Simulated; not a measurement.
# CAM-B3LYP/STO-3G run of ClF (chlorine monofluoride)

Aim: the vertical singlet–triplet gap of ClF (chlorine monofluoride) at CAM-B3LYP/STO-3G, from 2 runs. 

The calculation is run with an electronic-structure code.

35 further runs of the same task are left out: 3 that didn't finish, 32 set aside as unsound or not needed.

**Experimental background.**

These values for the free ClF molecule come from reference works and suit a general check of a calculation better than a fine test.

The equilibrium Cl–F distance is given as $1.63$ Å [4], and a second compilation has $1.6281$ Å [5]. The two agree on rounding, and the equilibrium distance can be set directly beside a computed energy minimum.

For the bond dissociation energy, the compiled values are $61.0$ kcal/mol at 298 K [1], $60.5$ kcal/mol [2] and $60.3$ kcal/mol [3], a span of $0.7$ kcal/mol. A static bond energy computed without spin-orbit coupling lies above the 0 K dissociation energy by roughly 2 kcal/mol, about half of it zero-point energy and half the spin-orbit lowering of the free atoms, while the 298 K enthalpy is itself roughly 1 kcal/mol above the 0 K value.

The formation enthalpies agree less well. At 298 K one compilation gives $-13.5$ kcal/mol [10] and another $-50.3$ kJ/mol [11], or about $-12$ kcal/mol; an old value for 0 K is $-12.12 \pm 0.6$ kcal/mol [9]. The quantity hardly changes between these temperatures, so all three can be compared. Taken with the well-known enthalpies of the free atoms, the 298 K bond energy implies about $-13$ kcal/mol, which favours the more negative figure; the other two are doubtful.

The dipole moment is $0.88$ D [4] or $0.89$ D [6], which tests the magnitude of a computed dipole to about a hundredth of a debye.

The quadrupole coupling constant $eqQ$ of $^{35}$Cl is $-146.0$ MHz [8], and the same magnitude appears unsigned in another compilation [7]. A computed field gradient at chlorine must first be converted with a nuclear quadrupole moment, whose adopted value affects the comparison.

Sources

[1] a printed reference work, on bond dissociation energies of gaseous molecules
[2] a printed reference work, on bond properties of heteronuclear diatomic molecules
[3] a printed reference work, on bond lengths and energies of heteronuclear diatomics
[4] a printed reference work, on bond lengths and dipole moments of small molecules
[5] a printed reference work, on bond force constants and lengths of diatomic molecules
[6] a printed reference work, on preparation and properties of halogen fluorides
[7] a printed reference work, on nuclear quadrupole coupling in diatomic halides
[8] a printed reference work, on nuclear quadrupole coupling constants in molecules
[9] a printed reference work, on enthalpies of formation of small gas molecules
[10] a printed reference work, on thermodynamic properties of gaseous interhalogen compounds
[11] a printed reference work, on standard thermodynamic properties of inorganic substances

This is context; the session makes no direct comparison.

### 1 The molecule

ClF has 2 atoms, charge 0, and is taken as a singlet. As SMILES, `FCl`. The coordinates come from a GFN2-xTB relaxation.

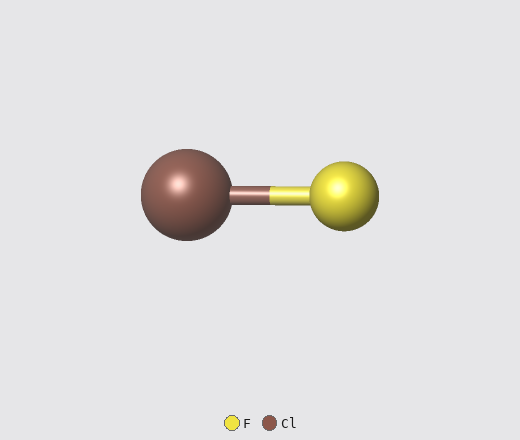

The structure, seen from a chosen angle (fluorine yellow, chlorine brown).

### 2 The energy at CAM-B3LYP/STO-3G

Contents of in.yaml:

```yaml
crystal:
  periodic: [false, false, false]
  atoms:
    - symbol: F
      position_ang: [0.000000, 0.000000, 0.000000]
    - symbol: Cl
      position_ang: [0.000000, 0.000000, 1.682250]
basis:
  gaussian:
    orbitals: STO-3G
hamiltonian:
  xc: {name: CAM-B3LYP}
accuracy: high
```

Command:

```bash
dft run in.yaml --threads 1 --pin off --max-ram 2610MiB --events-out events.jsonl --progress --plain --runs-dir runs
```

What it wrote:

```text
Warning: RAYON_NUM_THREADS=1 ignored (pool sized by the plan → 1); use --threads N
Functional definition: CAM-B3LYP
  name "CAM-B3LYP"
  parameter alpha = 0.19
  parameter beta = 0.46
  parameter omega = 0.33/bohr
  parameter ac = 0.81
  exchange = (1 - alpha - beta)*b88_x + beta*b88_x_sr(omega) + alpha*exact_x + beta*exact_x_lr(omega)
  correlation = (1 - ac)*vwn5_c + ac*lyp_c
221 factors; integrals over basis functions are off by at most 3.3e-8 eV
94 factors; integrals over basis functions are off by at most 1.3e-9 eV
mean field evaluation 1: about -15059.8477 eV, gradient 7.9e0 eV
mean field evaluation 2: about -15060.0499 eV, gradient 2.6e0 eV
mean field evaluation 4: about -15060.0791 eV, gradient 6.7e-3 eV
mean field evaluation 8: about -15060.0844 eV, gradient 2.5e-4 eV
mean field -15060.08439063 eV, -553.4478932639 hartree, gradient 5.1e-9 eV, S^2 0.000000; 0 other end points of the search recorded, 0 dependent functions left out
reference -15060.08439847 eV, -553.4478935519 hartree; 13, 13 occupied and 1, 1 virtual orbitals, 221 factors
Total energy: -15060.08439847 eV, -553.4478935519 hartree
```

It took 0.54 s on 1 thread of Arm Neoverse V1, shared host.

### 3 The triplet

Contents of in.yaml:

```yaml
crystal:
  periodic: [false, false, false]
  atoms:
    - {symbol: F, position_ang: [0.000000, 0.000000, 0.000000]}
    - {symbol: Cl, position_ang: [0.000000, 0.000000, 1.682250]}
basis:
  gaussian: {orbitals: STO-3G}
magnetization: {spin_polarized: true, initial_magnetization: 2}
hamiltonian: {xc: {name: CAM-B3LYP}}
accuracy: high
```

Command:

```bash
dft run in.yaml --threads 1 --pin off --max-ram 2610MiB --events-out events.jsonl --progress --plain --runs-dir runs
```

What it wrote, cut to the lines that bear on the results:

```text
Warning: RAYON_NUM_THREADS=1 ignored (pool sized by the plan → 1); use --threads N
[... 8 set-up lines as earlier in the session ...]
221 factors; integrals over basis functions are off by at most 3.3e-8 eV
94 factors; integrals over basis functions are off by at most 1.3e-9 eV
mean field evaluation 1: about -15056.0366 eV, gradient 7.5e0 eV
mean field evaluation 2: about -15056.0282 eV, gradient 8.0e0 eV
mean field evaluation 4: about -15056.7251 eV, gradient 1.1e-1 eV
mean field evaluation 8: about -15056.7547 eV, gradient 1.1e-4 eV
mean field evaluation 16: about -15056.7547 eV, gradient 1.1e-8 eV
mean field -15056.75469457 eV, -553.3255291907 hartree, gradient 1.1e-8 eV, S^2 2.000000; 0 other end points of the search recorded, 0 dependent functions left out
reference -15056.75470240 eV, -553.3255294784 hartree; 14, 12 occupied and 0, 2 virtual orbitals, 221 factors
Total energy: -15056.75470240 eV, -553.3255294784 hartree
```

Wall time 1 s (1 thread of Arm Neoverse V1, shared host); peak memory 0.1 GiB.

### 4 Results

At CAM-B3LYP/STO-3G:

| quantity | value |
| --- | --- |
| singlet: total energy | -553.44789 Eh |
| triplet: total energy | -553.32553 Eh |
| triplet: ⟨S²⟩ | 2.000 |
| vertical energy of the triplet above the singlet | 3.330 eV |

**Reading.** At this shape the triplet lies 3.33 eV (321 kJ/mol) above the singlet. In a minimal basis such a difference can be off by several eV, whatever the method.
